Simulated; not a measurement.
# One shape, several levels: PH (SMILES [PH])

Wanted: a comparison of 6 runs (U-r2SCAN/cc-pVDZ, U-revPBE/cc-pVDZ, RPA@PBE/3-21G, UMP2/cc-pVDZ, UBCCD(T)/3-21G, UCCSD/cc-pVDZ) of PH. 

The results are computed with an electronic-structure code.

57 further runs of the same task are left out: 57 set aside as unsound or not needed.

**Experimental background.**

The values here are for the free PH radical in the gas phase and its deuterated form PD, all taken from reference works. For the X ³Σ⁻ ground state, an equilibrium P–H bond length of 1.422 Å is tabulated [2]. Rotational analysis of the emission bands of ³¹P²H gives r₀ = 1.429 Å in the same state and 1.461 Å in the excited A ³Π state [3], so the bond lengthens by 0.032 Å on excitation. The r₀ values are effective lengths for the lowest vibrational level and include zero-point motion, which makes them longer than the equilibrium length by roughly 0.01 Å.

The rotational constants B₀, from the electronic emission spectrum, are 8.412 cm⁻¹ (X ³Σ⁻) and 8.025 cm⁻¹ (A ³Π) for ³¹P¹H, and 4.363 and 4.175 cm⁻¹ for the same two states of ³¹P²H [3]. Deuteration nearly halves B₀ because it almost doubles the reduced mass, while the drop from X to A in both isotopologues reflects the longer bond of the excited state. These constants also refer to the lowest vibrational level, and so lie slightly below the equilibrium constants.

The harmonic frequency ωₑ of the ground state is tabulated as 2380 cm⁻¹ [2], but this is an old value, and later measurements give about 2365 cm⁻¹. The electron affinity of the neutral radical is 1.03 eV [1].

Sources

[1] a printed reference work, on molecular dipole moments, polarizabilities and electron affinities
[2] a printed reference work, on ab initio calculations of small molecule properties
[3] a printed reference work, on spectroscopic constants of diatomic molecules

This is context; the session makes no direct comparison.

## Step 1: The structure to begin with

PH has 2 atoms, charge 0, and is taken as a triplet. As SMILES, `[PH]`. The H2–P1 distance was set to 3.498 Å, away from the relaxed value.

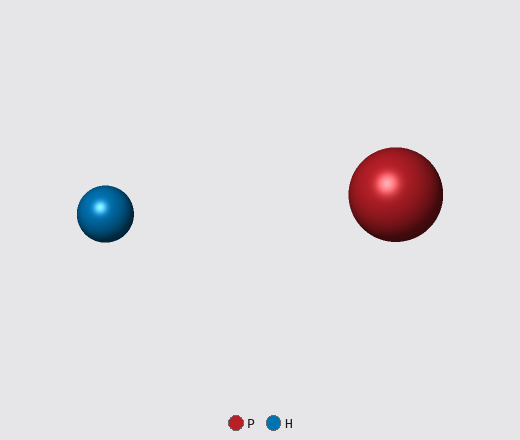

Viewed from a chosen angle; phosphorus red, hydrogen blue.

## Step 2: A single-point energy at U-r2SCAN/cc-pVDZ (run 1)

molecule.yaml

```yaml
crystal:
  periodic: [false, false, false]
  atoms:
    - symbol: P
      position_ang: [0.000000, 0.000000, -2.098630]
    - symbol: H
      position_ang: [0.000000, 0.000000, 1.399070]
basis:
  gaussian:
    orbitals: cc-pVDZ
magnetization:
  spin_polarized: true
  initial_magnetization: 2
hamiltonian:
  xc: r2scan
accuracy: high
```

Started as:

```sh
$ dft run molecule.yaml --threads 1 --pin off --max-ram 2610MiB --events-out events.jsonl --progress --plain --runs-dir runs
```

The program printed:

```text
Warning: RAYON_NUM_THREADS=1 ignored (pool sized by the plan → 1); use --threads N
Functional definition: r2SCAN
  name "r2SCAN"
  parameter k0 = 0.174
  parameter k1 = 0.065
  parameter a1 = 4.9479
  exchange = r2scan_x(k0 = k0, k1 = k1, a1 = a1)
  correlation = r2scan_c
383 factors; integrals over basis functions are off by at most 2.9e-9 eV
mean field evaluation 1: about -9293.9381 eV, gradient 1.3e1 eV
mean field evaluation 2: about -9285.8707 eV, gradient 2.1e1 eV
mean field evaluation 4: about -9291.4756 eV, gradient 1.4e1 eV
mean field evaluation 8: about -9299.1222 eV, gradient 7.3e-1 eV
mean field evaluation 16: about -9299.1315 eV, gradient 4.8e-7 eV
mean field evaluation 32: about -9299.1315 eV, gradient 4.7e-7 eV
mean field -9299.13145005 eV, -341.7367776118 hartree, gradient 2.1e-8 eV, S^2 2.961265; 1 other end points of the search recorded, 0 dependent functions left out
reference -9299.13145162 eV, -341.7367776692 hartree; 9, 7 occupied and 14, 16 virtual orbitals, 383 factors
Total energy: -9299.13145162 eV, -341.7367776692 hartree
```

It took 3.6 s on 1 thread of Arm Neoverse V1, shared host; peak memory 0.14 GiB.

## Step 3: The energy at U-revPBE/cc-pVDZ (run 2)

job.yaml

```yaml
crystal:
  periodic: [false, false, false]
  atoms:
    - symbol: P
      position_ang: [0.000000, 0.000000, -2.098630]
    - symbol: H
      position_ang: [0.000000, 0.000000, 1.399070]
basis:
  gaussian:
    orbitals: cc-pVDZ
magnetization:
  spin_polarized: true
  initial_magnetization: 2
hamiltonian:
  xc: {name: revPBE}
accuracy: high
```

Started as:

```sh
$ dft run job.yaml --threads 1 --pin off --max-ram 2610MiB --events-out events.jsonl --progress --plain --runs-dir runs
```

The program printed:

```text
Warning: RAYON_NUM_THREADS=1 ignored (pool sized by the plan → 1); use --threads N
Functional definition: revPBE
  name "revPBE"
  parameter kappa = 1.245
  parameter beta = 0.06672455060314922
  exchange = pbe_x(kappa = kappa, mu = beta*pi^2/3)
  correlation = pbe_c(beta = beta)
383 factors; integrals over basis functions are off by at most 2.9e-9 eV
mean field evaluation 1: about -9292.4542 eV, gradient 1.5e1 eV
mean field evaluation 2: about -9284.1949 eV, gradient 2.3e1 eV
mean field evaluation 4: about -9289.8802 eV, gradient 1.6e1 eV
mean field evaluation 8: about -9298.1354 eV, gradient 8.3e-1 eV
mean field evaluation 16: about -9298.1669 eV, gradient 9.3e-7 eV
mean field -9298.16685502 eV, -341.7013293981 hartree, gradient 4.1e-8 eV, S^2 2.968049; 0 other end points of the search recorded, 0 dependent functions left out
reference -9298.16685836 eV, -341.7013295208 hartree; 9, 7 occupied and 14, 16 virtual orbitals, 383 factors
Total energy: -9298.16685836 eV, -341.7013295208 hartree
```

Wall time 0.95 s (1 thread of Arm Neoverse V1, shared host).

Run 3 isn't shown in full; the table further down has it.

## Step 4: The energy at UMP2/cc-pVDZ (run 4)

in.yaml

```yaml
crystal:
  periodic: [false, false, false]
  atoms:
    - {symbol: P, position_ang: [0.000000, 0.000000, -2.098630]}
    - {symbol: H, position_ang: [0.000000, 0.000000, 1.399070]}
basis:
  gaussian: {orbitals: cc-pVDZ}
magnetization: {spin_polarized: true, initial_magnetization: 2}
correlation: {method: mp2, frozen_orbitals: {H: 0, P: 5}}
accuracy: high
```

Started as:

```sh
$ dft run in.yaml --threads 1 --pin off --max-ram 2610MiB --events-out events.jsonl --progress --plain --runs-dir runs
```

The program printed:

```text
Warning: RAYON_NUM_THREADS=1 ignored (pool sized by the plan → 1); use --threads N
Functional definition: HF
  name "HF"
  exchange = exact_x
  correlation = 0
383 factors; integrals over basis functions are off by at most 2.9e-9 eV
mean field evaluation 1: about -9279.7946 eV, gradient 9.2e0 eV
mean field evaluation 2: about -9279.7944 eV, gradient 9.2e0 eV
mean field evaluation 4: about -9282.5969 eV, gradient 6.1e0 eV
mean field evaluation 8: about -9284.7502 eV, gradient 7.2e-1 eV
mean field evaluation 16: about -9284.7588 eV, gradient 7.0e-6 eV
mean field evaluation 32: about -9283.8411 eV, gradient 1.8e0 eV
mean field evaluation 64: about -9283.8837 eV, gradient 3.4e-1 eV
mean field evaluation 96: about -9284.5026 eV, gradient 3.6e0 eV
mean field -9284.75880169 eV, -341.2085925264 hartree, gradient 1.4e-8 eV, S^2 2.989308; 6 other end points of the search recorded, 0 dependent functions left out
5 core orbitals not correlated: weight in the atoms' cores, before any rotation towards them, 1.000 or more for the frozen orbitals, at most 0.000 for the correlated occupied ones
reference -9284.75880169 eV, -341.2085925264 hartree; 4, 2 occupied and 14, 16 virtual orbitals, 383 factors
second order -1.73403538 eV of doubles, -0.00000000 eV of singles
Total energy: -9286.49283706 eV, -341.2723171512 hartree
```

Wall time 0.34 s (1 thread of Arm Neoverse V1, shared host).

Run 5 isn't shown in full; the table further down has it.

## Step 5: A single-point energy at UCCSD/cc-pVDZ (run 6)

molecule.yaml

```yaml
crystal:
  periodic: [false, false, false]
  atoms:
    - {symbol: P, position_ang: [0.000000, 0.000000, -2.098630]}
    - {symbol: H, position_ang: [0.000000, 0.000000, 1.399070]}
basis:
  gaussian:
    orbitals: cc-pVDZ
magnetization:
  spin_polarized: true
  initial_magnetization: 2
correlation:
  method: ccsd
  frozen_orbitals: {H: 0, P: 5}
accuracy: high
scf:
  omitted_lower_state_checks: [cluster_reference, increment]
```

Started as:

```sh
$ dft run molecule.yaml --threads 1 --pin off --max-ram 2610MiB --events-out events.jsonl --progress --plain --runs-dir runs
```

The program printed:

```text
Warning: RAYON_NUM_THREADS=1 ignored (pool sized by the plan → 1); use --threads N
[... 15 lines left out ...]
5 core orbitals not correlated: weight in the atoms' cores, before any rotation towards them, 1.000 or more for the frozen orbitals, at most 0.000 for the correlated occupied ones
[... 36 lines left out ...]
Total energy: -9286.97791961 eV, -341.2901436059 hartree
Checks for a lower state left out: cluster_reference, increment
```

It took 0.52 s on 1 thread of Arm Neoverse V1, shared host.

## Step 6: All runs side by side

| run | level | frozen core orbitals | energy (Eh) | ⟨S²⟩ | wall time |
| --- | --- | --- | --- | --- | --- |
| 1 | U-r2SCAN/cc-pVDZ | – | -341.736778 | 2.961 | 3.6 s |
| 2 | U-revPBE/cc-pVDZ | – | -341.701330 | 2.968 | 0.95 s |
| 3 | RPA@PBE/3-21G | 5 | -339.544219 | 2.968 | 1.5 s |
| 4 | UMP2/cc-pVDZ | 5 | -341.272317 | 2.989 | 0.34 s |
| 5 | UBCCD(T)/3-21G | 5 | -339.514673 | 2.990 | 0.4 s |
| 6 | UCCSD/cc-pVDZ | 5 | -341.290144 | 2.989 | 0.52 s |

## Step 7: Summary of results

| quantity | value |
| --- | --- |
| run 6: total energy | -341.29014 Eh |
| run 6: correlation energy (5 core orbitals frozen) | -81.6 mEh |
| run 6: ⟨S²⟩ of the reference determinant | 2.989 |
| run 6: T1 diagnostic | 0.004 |

What this shows: Totals of different functionals can't be ranked against each other. Spin contamination of the reference: run 5 ⟨S²⟩ = 2.99, run 4 ⟨S²⟩ = 2.99, run 6 ⟨S²⟩ = 2.99, run 2 ⟨S²⟩ = 2.97, run 3 ⟨S²⟩ = 2.97, run 1 ⟨S²⟩ = 2.96. Where it is this large, the reference is a mixture of spin states, and values that rest on it are in doubt. All runs together took 7.3 s, the longest 3.6 s.
